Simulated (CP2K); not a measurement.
# SOF2 (thionyl fluoride) at Pade/SZV-MOLOPT-SR-GTH (core potential)

What is the vertical singlet–triplet gap of SOF2 (thionyl fluoride) at Pade/SZV-MOLOPT-SR-GTH (core potential)? 

Program for the calculation: CP2K 2026.2.

2 further runs of the same task are left out: 2 set aside as unsound or not needed.

**Experimental background.**

Rotational spectroscopy of the gas gives, in the A-reduction, $A = 8614.8$ MHz, $B = 8356.95$ MHz and $C = 4952.94$ MHz, as compiled in a reference work [4]. These constants include vibrational averaging, which usually leaves them a few tenths of a percent below those of the static equilibrium structure. That difference far exceeds the last digits quoted, so a calculation without vibrational corrections should not be judged by them.

The molecule is pyramidal, with sulfur at the apex. Compiled bond lengths are $141.2$ pm for S–O [1] and $1.585 \pm 0.005$ Å for S–F [2]. The F–S–O angle is $106.8^\circ$ [1] and the F–S–F angle $92.8 \pm 1^\circ$ [2]. A rigid molecule built from these four values, with the most abundant isotopes, reproduces the three rotational constants to roughly $0.1\,\%$. This shows that the figures are mutually consistent, but not that they are independent.

The total dipole moment is $1.63$ D, also a compiled value [3]. By symmetry it lies in the mirror plane that contains the S–O bond.

The F 1s binding energy depends most on an outside calibration. Gas-phase photoelectron spectroscopy with Mg K$\alpha$ radiation puts it at $693.6$ eV, on a scale where F 1s of CHF$_3$ lies at $694.4$ eV [5]. Any revision of that reference moves the value equally. A Hartree–Fock orbital energy omits the relaxation around the core hole and so overestimates the binding energy.

Sources

[1] a printed reference work, on bond angles and electron pair repulsion in molecules
[2] a printed reference work, on bond lengths and angles of inorganic molecules
[3] a printed reference work, on dielectric and dipole properties of inorganic substances
[4] a printed reference work, on rotational and centrifugal distortion constants of asymmetric rotors
[5] a printed reference work, on fluorine core-level binding energies from photoelectron spectroscopy

The runs below aren't set against these values.

## Step 1: The structure to begin with

The species is SOF2 (4 atoms), meant as a singlet with charge 0. As SMILES, `O=S(F)F`. Geometry: relaxed at PBE0-D4/def2-TZVP.

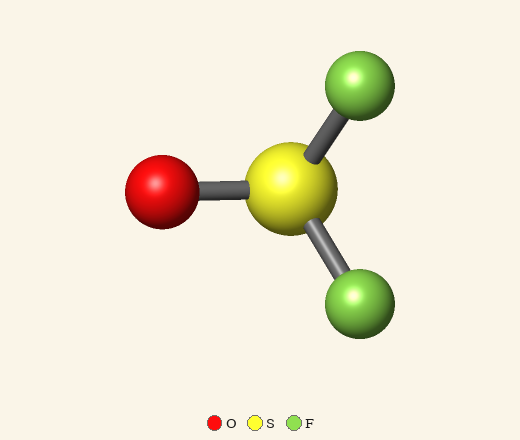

The structure, seen from a chosen angle (oxygen red, sulfur yellow, fluorine green).

## Step 2: A single-point energy at Pade/SZV-MOLOPT-SR-GTH (core potential)

File qs.inp:

```
&global
   project qs
   run_type ENERGY
   print_level MEDIUM
&end

&force_eval
   method QS
   &dft
      basis_set_file_name BASIS_MOLOPT
      potential_file_name GTH_POTENTIALS
      charge 0
      multiplicity 1
      &qs
         method GPW
         eps_default 1.0E-10
      &end
      &mgrid
         cutoff 400
         rel_cutoff 50
         ngrids 4
      &end
      &poisson
         periodic NONE
         poisson_solver MULTIPOLE
      &end
      &scf
         scf_guess ATOMIC
         eps_scf 1.0E-06
         max_scf 100
         added_mos 3
         &diagonalization
            algorithm STANDARD
         &end
         &mixing
            method DIRECT_P_MIXING
            alpha 0.4
         &end
      &end
      &xc
         &xc_functional PADE
         &end
      &end
      &print
         &moments
            periodic F
            reference COM
            max_moment 1
         &end
         &mo ON
            energies T
            occupation_numbers T
            ndigits 6
            &each
               qs_scf 0
            &end
            add_last NUMERIC
         &end
         &hirshfeld OFF
         &end
      &end
   &end
   &subsys
      &cell
         abc [angstrom] 9.1 8.2 9.3
         periodic NONE
      &end
      &coord
         SCALED T
         O    0.61301099   0.48619512   0.37737097
         S    0.49392308   0.42609756   0.46039247
         F    0.38698901   0.57614634   0.48685484
         F    0.54827473   0.42385366   0.62262903
      &end
      &kind O
         basis_set SZV-MOLOPT-SR-GTH-q6
         potential GTH-PADE-q6
      &end
      &kind S
         basis_set SZV-MOLOPT-SR-GTH-q6
         potential GTH-PADE-q6
      &end
      &kind F
         basis_set SZV-MOLOPT-SR-GTH-q7
         potential GTH-PADE-q7
      &end
   &end
&end
```

Run with:

```
$ OMP_NUM_THREADS=1 cp2k.psmp qs.inp > qs.out
```

Standard output:

```text
CP2K| version string:                                       CP2K version 2026.2
[...]
 GLOBAL| Method name                                                        CP2K
[...]
 GLOBAL| Run type                                                         ENERGY
[...]
 DFT| Spin restricted Kohn-Sham (RKS) calculation                            RKS
 DFT| Multiplicity                                                             1
[...]
 DFT| Charge                                                                   0
[...]
 FUNCTIONAL| PADE:
 QS| Method:                                                                 GPW
[...]
 QS| Density cutoff [a.u.]:                                                200.0
[...]
 QS| Relative density cutoff [a.u.]:                                        25.0
[...]
                             - Atoms:                                          4
[...]
                             - Spherical basis functions:                     16
[...]
 Number of electrons:                                                         26
[...]
     1 P_Mix/Diag. 0.40E+00    0.2     1.17439111       -74.5795073183 -7.46E+01
[...]
    14 DIIS/Diag.  0.57E-07    0.2     0.00000007       -74.2284955105 -9.24E-13
  *** SCF run converged in    14 steps ***
[...]
  Overlap energy of the core charge distribution:               0.00000051746310
  Self energy of the core charge distribution:               -191.70028866694506
  Core Hamiltonian energy:                                     54.98122802327335
  Hartree energy:                                              77.52870764180126
  Exchange-correlation energy:                                -15.03814302606365
  Total energy:                                               -74.22849551047099
[...]
                     Mulliken Population Analysis
 #  Atom  Element  Kind  Atomic population                           Net charge
       1     O        1          6.613404                             -0.613404
       2     S        2          4.638679                              1.361321
       3     F        3          7.373858                             -0.373858
       4     F        3          7.374059                             -0.374059
 # Total charge                             26.000000                  0.000000
[...]
  Dipole moment [Debye]
    X= -0.1523685E+01 Y= -0.2229720E+01 Z= -0.4393799E+00  Total=      2.7361143
 ENERGY| Total FORCE_EVAL ( QS ) energy [hartree]            -74.228495510470992
[...]
```

It took 4.5 s on 1 thread of Arm Neoverse V1, shared host; peak memory 0.58 GiB.

## Step 3: The triplet, same level

File job.inp:

```
&FORCE_EVAL
  METHOD QUICKSTEP
  &DFT
    BASIS_SET_FILE_NAME BASIS_MOLOPT
    POTENTIAL_FILE_NAME GTH_POTENTIALS
    MULTIPLICITY 3
    UKS T
    # Quickstep
    &QS
      METHOD GPW
      EPS_DEFAULT 1.0E-10
    &END
    &MGRID
      CUTOFF 400
      REL_CUTOFF 50
      NGRIDS 4
    &END
    # cluster boundary conditions
    &POISSON
      PERIODIC NONE
      POISSON_SOLVER MULTIPOLE
    &END
    # self-consistent field
    &SCF
      SCF_GUESS ATOMIC
      EPS_SCF 1.0E-06
      MAX_SCF 30
      &OT
        MINIMIZER DIIS
        PRECONDITIONER FULL_SINGLE_INVERSE
      &END
      &OUTER_SCF
        EPS_SCF 1.0E-06
        MAX_SCF 10
      &END
    &END
    &XC
      &XC_FUNCTIONAL PADE
      &END
    &END
    # extra output
    &PRINT
      &MOMENTS
        PERIODIC F
        REFERENCE COM
        MAX_MOMENT 1
      &END
      &MO_CUBES
        NLUMO 5
        NHOMO -1
        WRITE_CUBE F
      &END
      &HIRSHFELD OFF
      &END
    &END
  &END
  &SUBSYS
    # box in angstrom
    &CELL
      ABC 9.1 8.2 9.3
      PERIODIC NONE
    &END
    &COORD
      O      5.578400     3.986800     3.509550
      S      4.494700     3.494000     4.281650
      F      3.521600     4.724400     4.527750
      F      4.989300     3.475600     5.790450
    &END
    &KIND O
      BASIS_SET SZV-MOLOPT-SR-GTH-q6
      POTENTIAL GTH-PADE-q6
    &END
    &KIND S
      BASIS_SET SZV-MOLOPT-SR-GTH-q6
      POTENTIAL GTH-PADE-q6
    &END
    &KIND F
      BASIS_SET SZV-MOLOPT-SR-GTH-q7
      POTENTIAL GTH-PADE-q7
    &END
  &END
&END
&GLOBAL
  PROJECT job
  RUN_TYPE ENERGY
  PRINT_LEVEL MEDIUM
&END
```

Run with:

```
$ OMP_NUM_THREADS=1 cp2k.psmp job.inp > job.out
```

Standard output:

```text
CP2K| version string:                                       CP2K version 2026.2
[...]
 GLOBAL| Method name                                                        CP2K
[...]
 GLOBAL| Run type                                                         ENERGY
[...]
 DFT| Spin unrestricted (spin-polarized) Kohn-Sham calculation               UKS
 DFT| Multiplicity                                                             3
[...]
 DFT| Charge                                                                   0
[...]
 FUNCTIONAL| PADE:
 QS| Method:                                                                 GPW
[...]
 QS| Density cutoff [a.u.]:                                                200.0
[...]
 QS| Relative density cutoff [a.u.]:                                        25.0
[...]
                             - Atoms:                                          4
[...]
                             - Spherical basis functions:                     16
[...]
 Number of electrons:                                                         14
[...]
     1 OT DIIS     0.80E-01    0.4     0.13815770       -73.0031043236 -7.30E+01
[...]
    13 OT DIIS     0.80E-01    0.5     0.00000078       -74.0249274051 -4.20E-11
  *** SCF run converged in    13 steps ***
[...]
  Overlap energy of the core charge distribution:               0.00000051746259
  Self energy of the core charge distribution:               -191.70028866694506
  Core Hamiltonian energy:                                     55.37996310562157
  Hartree energy:                                              77.35824938290222
  Exchange-correlation energy:                                -15.06285174413854
  Total energy:                                               -74.02492740509724
[...]
                     Mulliken Population Analysis
 #  Atom  Element  Kind  Atomic population (alpha,beta) Net charge  Spin moment
       1     O        1         3.555363     2.975470    -0.530833     0.579893
       2     S        2         2.833402     1.926180     1.240418     0.907222
       3     F        3         3.805527     3.549252    -0.354779     0.256274
       4     F        3         3.805708     3.549098    -0.354806     0.256611
 # Total charge and spin       14.000000    12.000000     0.000000     2.000000
[...]
  Dipole moment [Debye]
    X= -0.1384469E+01 Y= -0.2099589E+01 Z= -0.4696856E+00  Total=      2.5584432
[...]
 HOMO - LUMO gap [eV] :    1.436912
 ENERGY| Total FORCE_EVAL ( QS ) energy [hartree]            -74.024927405097245
[...]
```

Wall time 25 s (1 thread of Arm Neoverse V1, shared host); peak memory 0.64 GiB.

## Step 4: What came out

Level: Pade/SZV-MOLOPT-SR-GTH (core potential).

```
                                        quantity         value
                           singlet: total energy  -74.22850 Eh
                          singlet: dipole moment        2.74 D
                            singlet: HOMO energy      -6.64 eV
                            singlet: LUMO energy      -0.94 eV
                          singlet: HOMO–LUMO gap       5.70 eV
                           triplet: total energy  -74.02493 Eh
                          triplet: dipole moment        2.56 D
     triplet: HOMO energy (highest over α and β)      -0.89 eV
                                   triplet: ⟨S²⟩         2.001
vertical energy of the triplet above the singlet      5.539 eV
```

In words: At this shape the triplet lies 5.54 eV (128 kcal/mol) above the singlet. In a minimal basis such a difference can be off by several eV, whatever the method.
